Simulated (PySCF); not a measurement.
# doublet GeH3Cl+ at 4 levels

Aim: a comparison of 4 runs (UB3LYP/6-31G*, UB2PLYP/def2-TZVP, UM06-2X/def2-TZVP, USCS-MP2/def2-TZVP) of doublet GeH3Cl+. 

The results are computed with PySCF 2.14.0.

1 further run of the same task is left out (it didn't finish). Runs told in other sessions of the task aren't counted.

**What is known from experiment.**

The values here refer to the free GeH₃Cl molecule, a symmetric top of C₃ᵥ symmetry, and all are compiled values from reference works. The Ge–Cl bond length is 2.150 Å, from infrared and microwave spectroscopy of the gas [3]. The total electric dipole moment in the gas phase is 2.13 ± 0.02 D [2].

Vibrational spectroscopy of the gas gives all six fundamentals, three of species a₁ and three doubly degenerate ones of species e. The Ge–H stretches lie at 2121 cm⁻¹ (ν₁, a₁) and 2129.1 cm⁻¹ (ν₄, e) [1]. The GeH₃ deformations follow at 848 cm⁻¹ (ν₂, a₁) and 874.7 cm⁻¹ (ν₅, e), and the GeH₃ rock at 603.9 cm⁻¹ (ν₆, e) [1]. The lowest fundamental, mainly the Ge–Cl stretch, is at 423 cm⁻¹ (ν₃, a₁) [1]. The two Ge–H stretches are thus only about 8 cm⁻¹ apart, with the degenerate one higher, while the two deformations differ by about 27 cm⁻¹ in the same order.

These are observed fundamentals, and anharmonicity places the two Ge–H stretches some tens of cm⁻¹ below the corresponding harmonic frequencies, with much smaller effects expected for the Ge–Cl stretch. The compiled values suit a general check of a calculation better than a fine test.

Sources

[1] a printed reference work, on vibrational frequencies of small polyatomic molecules
[2] a printed reference work, on gas-phase electric dipole moments of inorganic molecules
[3] a printed reference work, on gas-phase molecular structures, bond lengths and angles

The runs below aren't set against these values.

### 1 The structure to begin with

The species is GeH3Cl+ (5 atoms), meant as a doublet with charge +1. SMILES of the parent species: `[Cl][GeH3]`. The shape is that of a PBE0-D4/def2-TZVP optimisation. That shape belongs to the parent species and isn't relaxed for this state.

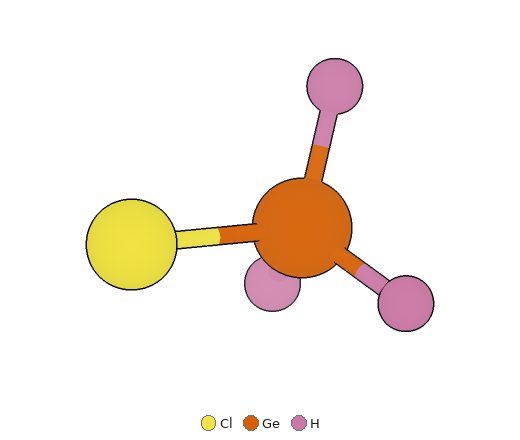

Viewed from a chosen angle; chlorine yellow, germanium orange, hydrogen pink.

### 2 The energy at UB3LYP/6-31G(d) (spherical functions) (run 1)

input.xyz reads:

```xyz
5
ClGeH3
Cl    -1.875800    -0.025100     0.641300
Ge     0.161800    -0.013900    -0.060600
H      0.160400     0.656200    -1.438100
H      0.619000    -1.473700    -0.140600
H      0.984500     0.782900     0.956700
```

run.py reads:

```python
from pyscf import gto, dft

mol = gto.M(
    atom='input.xyz',
    charge=1,
    max_memory=1860,
    verbose=3,
    basis='6-31g*',
    spin=1,
)

calc0 = dft.UKS(mol)
calc0.xc = 'b3lyp'
calc0.conv_tol = 1e-10
calc0.grids.level = 5
calc0.kernel()
if not calc0.converged:
    calc0 = calc0.newton().run(calc0.mo_coeff, calc0.mo_occ)

e_tot = calc0.e_tot
print('E(%s) = %.9f' % ('B3LYP', e_tot))
```

The run is started by

```console
$ OMP_NUM_THREADS=1 python run.py
```

Output:

```text
WARN: HOMO -0.338550740365184 >= LUMO -0.338550740365183

converged SCF energy = -2538.37859720379  <S^2> = 0.75547678  2S+1 = 2.0054693
E(B3LYP) = -2538.378597204
```

Run time: 24 s. Hardware: 1 thread of Arm Neoverse V2, shared host; peak memory 0.32 GiB.

### 3 The energy at UB2PLYP/def2-TZVP (run 2)

run.py reads:

```python
from pyscf import gto, dft, mp

mol = gto.M(
    atom='''
Cl  -1.875800  -0.025100   0.641300
Ge   0.161800  -0.013900  -0.060600
H    0.160400   0.656200  -1.438100
H    0.619000  -1.473700  -0.140600
H    0.984500   0.782900   0.956700
''',
    max_memory=1860,
    spin=1,
    basis='def2-tzvp',
    charge=1,
    verbose=3,
)

mf = dft.UKS(mol)
mf.xc = '0.53*HF + 0.47*B88, 0.73*LYP'
mf.grids.level = 5
mf.conv_tol = 1e-10
mf.kernel()
if not mf.converged:
    mf = mf.newton().run(mf.mo_coeff, mf.mo_occ)

pt = mp.MP2(mf, frozen=14).run()
e_tot = mf.e_tot + 0.27 * pt.e_corr
print('PT2 part  %.8f' % (0.27 * pt.e_corr))
print('Final energy', e_tot)
```

The run is started by

```console
$ OMP_NUM_THREADS=1 python run.py
```

Output:

```text
WARN: HOMO -0.347609907279513 >= LUMO -0.347609907279512

converged SCF energy = -2537.99222183625  <S^2> = 0.76092573  2S+1 = 2.010896
E(UMP2) = -2538.4976725736  E_corr = -0.505450737343207
E(SCS-UMP2) = -2538.48285413721  E_corr = -0.49063230095612
PT2 part  -0.13647170
Final energy -2538.128693535337
```

Wall time 36 s (1 thread of Arm Neoverse V2, shared host); peak memory 0.54 GiB.

Run 3 isn't shown in full; the table further down has it.

### 4 A single-point energy at USCS-MP2/def2-TZVP (run 4)

input.py reads:

```python
from pyscf import gto, scf, mp

mol = gto.M(
    atom='''
Cl    -3.544748    -0.047432     1.211881
Ge     0.305758    -0.026267    -0.114517
H      0.303112     1.240038    -2.717615
H      1.169740    -2.784889    -0.265695
H      1.860435     1.479467     1.807901
''',
    charge=1,
    max_memory=1860,
    basis='def2-tzvp',
    unit='bohr',
    spin=1,
    verbose=3,
)

mf = scf.UHF(mol)
mf.conv_tol = 1e-10
mf.kernel()
if not mf.converged:
    mf = mf.newton().run(mf.mo_coeff, mf.mo_occ)

pt = mp.MP2(mf, frozen=14).run()
e_final = mf.e_tot + 1.2 * pt.e_corr_os + pt.e_corr_ss / 3
print('Final energy', e_final)
```

The run is started by

```console
$ OMP_NUM_THREADS=1 python input.py
```

Output:

```text
converged SCF energy = -2536.27600793936  <S^2> = 0.7629  2S+1 = 2.0128587
E(UMP2) = -2536.67716636625  E_corr = -0.401158426891517
E(SCS-UMP2) = -2536.66789472243  E_corr = -0.391886783066366
Final energy -2536.6678947224273
```

It took 5.4 s on 1 thread of Arm Neoverse V2, shared host; peak memory 0.27 GiB.

### 5 Overview of the runs

```tsv
run	level	frozen core orbitals	integration grid	energy (Eh)	HOMO energy (eV)	LUMO energy (eV)	⟨S²⟩	wall time
1	UB3LYP/6-31G* (spherical functions)	–	5	-2538.378597	-15.35	-13.81	0.755	24 s
2	UB2PLYP/def2-TZVP	14	5	-2538.128694	-16.67	-12.15	0.761	36 s
3	UM06-2X/def2-TZVP	–	5	-2538.610796	-16.73	-12.82	0.759	89 s
4	USCS-MP2/def2-TZVP	14	–	-2536.667895	-18.60	-8.97	0.763	5.4 s
```

### 6 Outcome

| quantity | value |
| --- | --- |
| run 4: total energy | -2536.66789 Eh |
| run 4: HOMO energy (Hartree–Fock orbitals) (highest over α and β) | -18.60 eV |
| run 4: LUMO energy (Hartree–Fock orbitals) (lowest over α and β) | -8.97 eV |
| run 4: correlation energy (14 core orbitals frozen) | -391.9 mEh |
| run 4: ⟨S²⟩ of the reference determinant | 0.763 |

**Reading.** Totals of different functionals can't be ranked against each other. All runs together took 2.6 min, the longest 89 s.
